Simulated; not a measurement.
**As2 (SMILES [As]#[As]): HSE06/def2-TZVPPD**

What is the vertical electron affinity of As2 at HSE06/def2-TZVPPD? 

The calculation is run with an electronic-structure code.

13 further runs of the same task are left out: 13 set aside as unsound or not needed.

**What is known from experiment.**

The values describe the free arsenic dimer and come from reference works. For the ground state, X ¹Σg⁺, the compiled equilibrium bond length is 2.103 Å [1] and the compiled harmonic frequency ωe is 429.6 cm⁻¹ [1]. Both refer to the minimum of the potential curve, so a computed bond length and harmonic frequency can be set directly beside them.

The dissociation energy is given as 3.96 eV [1], 91 kcal/mol [3] and 91.6 kcal/mol [4], the last being an old compiled value. The three agree to within 1 kcal/mol, but reference works often draw on the same measurements, so this need not be independent confirmation. The energy is that of breaking the whole triple bond, and the separated atoms have to be computed in their spin-polarised quartet ground state.

The first ionisation potential is compiled as 9.69 eV [2]. It is a difference in total energy between cation and molecule, not an orbital energy.

The enthalpy of formation of the gas from the elements is listed as 53.30 kcal/mol at 0 K [5] and 53.1 kcal/mol at 298.15 K [5]. These are old values and later evaluations are lower, so neither is a sound benchmark. The comparison would also test the description of solid arsenic, the reference state, as much as that of the molecule.

Sources

[1] a printed reference work, on molecular orbitals and spectroscopic parameters of dimers
[2] a printed reference work, on ionic radii, ionisation potentials and electron affinities
[3] a printed reference work, on polar covalent bond energies of small molecules
[4] a printed reference work, on covalent bond energies and electronegativity of elements
[5] a printed reference work, on standard thermochemical data for arsenic and barium compounds

The runs below aren't set against these values.

### Step 1. The structure to begin with

The species is As2 (2 atoms), meant as a singlet with charge 0. SMILES: `[As]#[As]`. The coordinates come from a PBE0-D4/def2-TZVP relaxation.

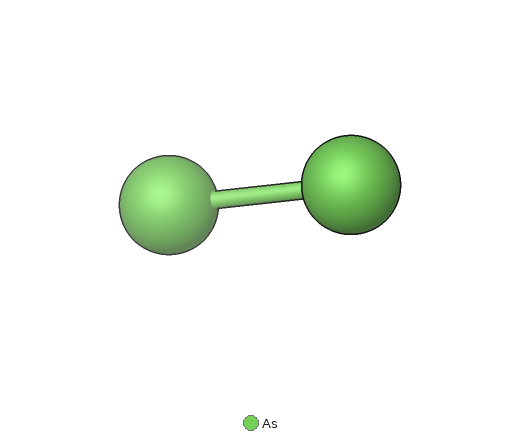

Viewed from a chosen angle; arsenic green.

### Step 2. The energy at HSE06/def2-TZVPPD

in.yaml reads:

```yaml
crystal:
  periodic: [false, false, false]
  atoms:
    - symbol: As
      position_ang: [0.000000, -0.000000, 0.002480]
    - symbol: As
      position_ang: [-0.000000, 0.000000, 2.091490]
basis:
  gaussian:
    orbitals: def2-TZVPPD.json
magnetization:
  spin_polarized: false
  initial_magnetization: 0
hamiltonian:
  xc: {name: HSE06}
accuracy: high
output: {orbitals: {seedname: orbitals}}
```

The basis set def2-TZVPPD is read from a file made from the Basis Set Exchange's data (not shown).

Started as:

```bash
$ dft run in.yaml --threads 1 --pin off --max-ram 3480MiB --events-out events.jsonl --progress --plain --runs-dir runs
```

The program printed:

```text
Warning: RAYON_NUM_THREADS=1 ignored (pool sized by the plan → 1); use --threads N
Functional definition: HSE06
  name "HSE06"
  parameter a = 0.25
  parameter omega = 0.11/bohr
  exchange = pbe_x - a*pbe_x_sr(omega) + a*exact_x_sr(omega)
  correlation = pbe_c
1359 factors; integrals over basis functions are off by at most 4.7e-9 eV
102 factors; integrals over basis functions are off by at most 1.0e-9 eV
mean field evaluation 1: about -121667.6800 eV, gradient 1.4e1 eV
mean field evaluation 2: about -121667.8231 eV, gradient 1.0e1 eV
mean field evaluation 4: about -121668.0862 eV, gradient 3.3e-1 eV
mean field evaluation 8: about -121668.1318 eV, gradient 2.4e-3 eV
mean field evaluation 16: about -121668.1318 eV, gradient 1.7e-7 eV
mean field -121668.13176687 eV, -4471.2213728108 hartree, gradient 2.0e-8 eV, S^2 0.000000; 0 other end points of the search recorded, 0 dependent functions left out
reference -121668.13176931 eV, -4471.2213729004 hartree; 33, 33 occupied and 75, 75 virtual orbitals, 1359 factors
Total energy: -121668.13176931 eV, -4471.2213729004 hartree
```

Wall time 6.3 s (1 thread of Arm Neoverse V2, shared host); peak memory 0.31 GiB.

### Step 3. The doublet anion

in.yaml reads:

```yaml
crystal:
  periodic: [false, false, false]
  atoms:
    - {symbol: As, position_ang: [0.000000, -0.000000, 0.002480]}
    - {symbol: As, position_ang: [-0.000000, 0.000000, 2.091490]}
basis:
  gaussian: {orbitals: def2-TZVPPD.json}
magnetization: {spin_polarized: true, initial_magnetization: 1}
total_charge: -1
output: {orbitals: {seedname: orbitals}}
accuracy: high
hamiltonian: {xc: {name: HSE06}}
```

The basis set def2-TZVPPD is read from a file made from the Basis Set Exchange's data (not shown).

Started as:

```bash
$ dft run in.yaml --threads 1 --pin off --max-ram 3480MiB --events-out events.jsonl --progress --plain --runs-dir runs
```

The program printed (excerpt; [...] marks lines left out):

```text
Warning: RAYON_NUM_THREADS=1 ignored (pool sized by the plan → 1); use --threads N
[... 6 set-up lines as earlier in the session ...]
1359 factors; integrals over basis functions are off by at most 4.7e-9 eV
102 factors; integrals over basis functions are off by at most 1.0e-9 eV
mean field evaluation 1: about -121668.3137 eV, gradient 1.6e1 eV
mean field evaluation 2: about -121668.2450 eV, gradient 1.7e1 eV
mean field evaluation 4: about -121668.7581 eV, gradient 5.2e-1 eV
mean field evaluation 8: about -121668.8072 eV, gradient 7.6e-3 eV
mean field evaluation 16: about -121668.8072 eV, gradient 4.5e-6 eV
mean field evaluation 32: about -121668.8072 eV, gradient 9.6e-9 eV
mean field -121668.80722448 eV, -4471.2461954202 hartree, gradient 7.5e-9 eV, S^2 0.754877; 2 other end points of the search recorded, 0 dependent functions left out
reference -121668.80722694 eV, -4471.2461955103 hartree; 34, 33 occupied and 74, 75 virtual orbitals, 1359 factors
Total energy: -121668.80722694 eV, -4471.2461955103 hartree
```

Wall time 17 s (1 thread of Arm Neoverse V2, shared host); peak memory 0.46 GiB.

### Step 4. Summary of results

At HSE06/def2-TZVPPD:

| quantity | value |
| --- | --- |
| singlet As2: total energy | -4471.22137 Eh |
| singlet As2: HOMO energy | -7.10 eV |
| singlet As2: LUMO energy | -3.05 eV |
| singlet As2: HOMO–LUMO gap | 4.05 eV |
| doublet anion: total energy | -4471.24620 Eh |
| doublet anion: HOMO energy (highest over α and β) | 1.67 eV |
| doublet anion: LUMO energy (lowest over α and β) | 2.58 eV |
| doublet anion: ⟨S²⟩ | 0.755 |
| vertical electron affinity (to the doublet anion) | 0.675 eV |

**Reading.** At fixed nuclei the extra electron is bound by 0.68 eV (65.2 kJ/mol). The HOMO (doublet anion) lies at positive energy, 1.67 eV; only total energies tell whether the electron is bound.
